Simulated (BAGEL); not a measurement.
**AlO (oxoaluminum): UHF/STO-3G (density fitting with cc-pvqz-jkfit)**

Aim: the vertical ionisation energy of AlO (oxoaluminum) at UHF/STO-3G (density fitting with cc-pvqz-jkfit), from 2 runs. 

The calculation is run with BAGEL 1.2.2.

2 further runs of the same task are left out: 2 set aside as unsound or not needed.

**What is known from experiment.**

Q: How long is the bond?
A: A compiled value for the doublet Σ ground state is 1.6176 Å [4].

Q: What is known of its rotation and vibration?
A: For ²⁷Al¹⁶O in its ²Σ⁺ ground state, the compiled equilibrium rotational constant B_e is 0.6413856 cm⁻¹ [5]. The harmonic wavenumber ω_e is given as 979.49 cm⁻¹ [5] and 979.2 cm⁻¹ [1]. Both are harmonic constants, to be set beside a harmonic calculation; anharmonicity puts the observed fundamental lower by roughly 14 cm⁻¹.

Q: How strong is the bond?
A: Compiled spectroscopic data give D₀ = 4.23 × 10⁴ cm⁻¹, counted from the ground vibrational state [1]; this is about 5.2 eV. Two older compiled values lie on either side, at 106 kcal/mol (about 4.6 eV) [2] and 5.98 eV [3]. The first is preferred, since later determinations fall near 5.3 eV and the older two miss them widely.

Q: What separates D₀ from a calculated well depth?
A: Zero-point energy makes the well depth larger than D₀ by about 0.06 eV. A calculation without spin-orbit coupling adds roughly 0.02 eV more, because it misses the lowering of the separated atoms.

Q: What is the enthalpy of formation?
A: Compiled values for the gas are 91.2 kJ/mol [6] and 83.68 kJ/mol [7]. Both are old, and later evaluations are lower, near 67 kJ/mol.

Sources

[1] a printed reference work, on spectroscopic constants of ground-state diatomic molecules
[2] a printed reference work, on flame atomization and dissociation of metal compounds
[3] a printed reference work, on flame emission and atomic absorption spectrometry
[4] a printed reference work, on bond properties of heteronuclear diatomic molecules
[5] a printed reference work, on spectroscopic constants of diatomic molecules
[6] a printed reference work, on standard thermodynamic properties of inorganic substances
[7] a printed reference work, on thermochemical data of aluminium and boron compounds

The runs below aren't set against these values.

## Step 1: Starting point

AlO has 2 atoms, charge 0, and is taken as a doublet. SMILES: `[O]=[Al]`. The coordinates come from a PBE0-D4/def2-TZVP relaxation.

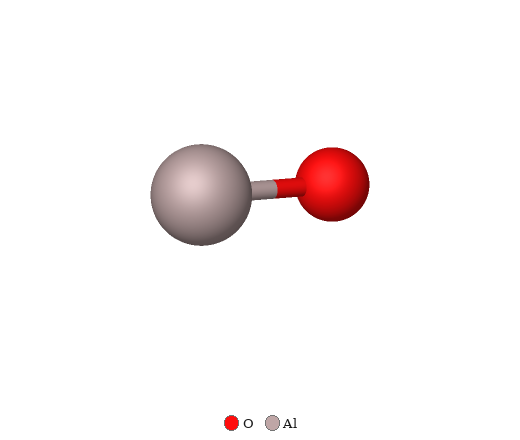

The structure, seen from a chosen angle (oxygen red, aluminium light grey).

## Step 2: A single-point energy at UHF/STO-3G (density fitting with cc-pvqz-jkfit)

Contents of job.json:

```json
{ "bagel": [

{
  "title": "molecule",
  "basis": "sto-3g",
  "df_basis": "cc-pvqz-jkfit",
  "angstrom": "true",
  "geometry": [
    { "atom": "O", "xyz": [    0.000000,    0.000000,   -0.024920 ] },
    { "atom": "Al", "xyz": [    0.000000,    0.000000,    1.594970 ] }
  ]
},
{ "title": "uhf", "nopen": 1 },
{ "title": "print", "file": "orbitals.molden", "orbitals": "true" }

]}
```

The run is started by

```sh
$ BAGEL_NUM_THREADS=1 BAGEL job.json > job.out
```

The program printed:

```text
* using 1 threads per process

  ===============================================================
  ===============================================================

  *** Geometry ***

  { "atom" : "O", "xyz" : [      0.000000,      0.000000,     -0.047092 ] },
  { "atom" : "Al", "xyz" : [      0.000000,      0.000000,      3.014056 ] },

  Number of auxiliary basis functions:      254

  Since a DF basis is specified, we compute 2- and 3-index integrals:
    o Being stored without compression. Storage requirement is 0.000 GB

  Number of basis functions:       14
  Number of electrons      :       21

    * METHOD: MOLECULE                             0.03

  *** Open-shell HF ***

  === Nuclear Repulsion ===
    33.9741772032

      * DIIS with orbital gradients will be used.

  === UHF iteration (sto-3g) ===
      0       -312.47862953          0.09862648           0.00
      1       -312.10358662          0.25178544           0.00
      2       -312.41346200          0.11566311           0.00
      3       -312.72671819          0.03359483           0.00
      4       -312.74983363          0.00843617           0.00
      5       -312.75480409          0.00770371           0.00
      6       -312.77078859          0.00473607           0.00
      7       -312.77243881          0.00153403           0.00
      8       -312.77247803          0.00094491           0.00
      9       -312.77255861          0.00008236           0.00
     10       -312.77255966          0.00015074           0.00
     11       -312.77256340          0.00000933           0.00
     12       -312.77256382          0.00000282           0.00
     13       -312.77256382          0.00000060           0.00
     14       -312.77256382          0.00000012           0.00
     15       -312.77256382          0.00000003           0.00
     16       -312.77256382          0.00000001           0.00
    * SCF iteration converged.

    * S^2 (UHF) is 0.7730

    * Permanent dipole moment:
           (    0.000000,    -0.000000,    -0.809859) a.u.

    * METHOD: UHF                                  0.07

    * METHOD: PRINT                                0.00

  ===============================================================
```

Wall time 0.22 s (1 thread of Arm Neoverse V1, shared host).

## Step 3: The singlet cation

Contents of input.json:

```json
{ "bagel": [

{
  "title": "molecule",
  "basis": "sto-3g",
  "df_basis": "cc-pvqz-jkfit",
  "angstrom": true,
  "geometry": [
    { "atom": "O", "xyz": [       0.000000,       0.000000,      -0.024920 ] },
    { "atom": "Al", "xyz": [       0.000000,       0.000000,       1.594970 ] }
  ]
},

{
  "title": "hf",
  "charge": 1
},

{
  "title": "print",
  "file": "orbitals.molden",
  "orbitals": true
}

]}
```

The run is started by

```sh
$ BAGEL_NUM_THREADS=1 BAGEL input.json > input.out
```

The program printed:

```text
* using 1 threads per process

  ===============================================================
  ===============================================================

  *** Geometry ***

  { "atom" : "O", "xyz" : [      0.000000,      0.000000,     -0.047092 ] },
  { "atom" : "Al", "xyz" : [      0.000000,      0.000000,      3.014056 ] },

  Number of auxiliary basis functions:      254

  Since a DF basis is specified, we compute 2- and 3-index integrals:
    o Being stored without compression. Storage requirement is 0.000 GB

  Number of basis functions:       14
  Number of electrons      :       21

    * METHOD: MOLECULE                             0.04

  *** RHF ***

  === Nuclear Repulsion ===
    33.9741772032

      * DIIS with orbital gradients will be used.

  === RHF iteration (sto-3g) ===
      0       -312.27050301          0.05935968           0.00
      1       -311.57170039          0.16827053           0.00
      2       -312.51631319          0.02138099           0.00
      3       -312.54097969          0.00438556           0.00
      4       -312.54360918          0.00279254           0.00
      5       -312.54583699          0.00085235           0.00
      6       -312.54587615          0.00003074           0.00
      7       -312.54587626          0.00000844           0.00
      8       -312.54587628          0.00000052           0.00
      9       -312.54587628          0.00000013           0.00
     10       -312.54587628          0.00000001           0.00
    * SCF iteration converged.

    * Permanent dipole moment:
           (    0.000000,    -0.000000,    -1.945191) a.u.

    * METHOD: HF                                   0.04

    * METHOD: PRINT                                0.00

  ===============================================================
```

Run time: 0.2 s. Hardware: 1 thread of Arm Neoverse V1, shared host.

## Step 4: Results

At UHF/STO-3G (density fitting with cc-pvqz-jkfit):

| quantity | value |
| --- | --- |
| doublet AlO: total energy | -312.77256 Eh |
| doublet AlO: dipole moment | 2.06 D |
| doublet AlO: ⟨S²⟩ | 0.773 |
| singlet cation: total energy | -312.54588 Eh |
| singlet cation: HOMO energy | -16.82 eV |
| singlet cation: LUMO energy | -5.07 eV |
| singlet cation: HOMO–LUMO gap | 11.75 eV |
| vertical ionisation energy (to the singlet cation) | 6.168 eV |

**Reading.** Removing an electron at fixed nuclei costs 6.17 eV (142 kcal/mol). Only the singlet of the ionised species was computed; a triplet could lie lower. In a minimal basis such a difference can be off by several eV, whatever the method.
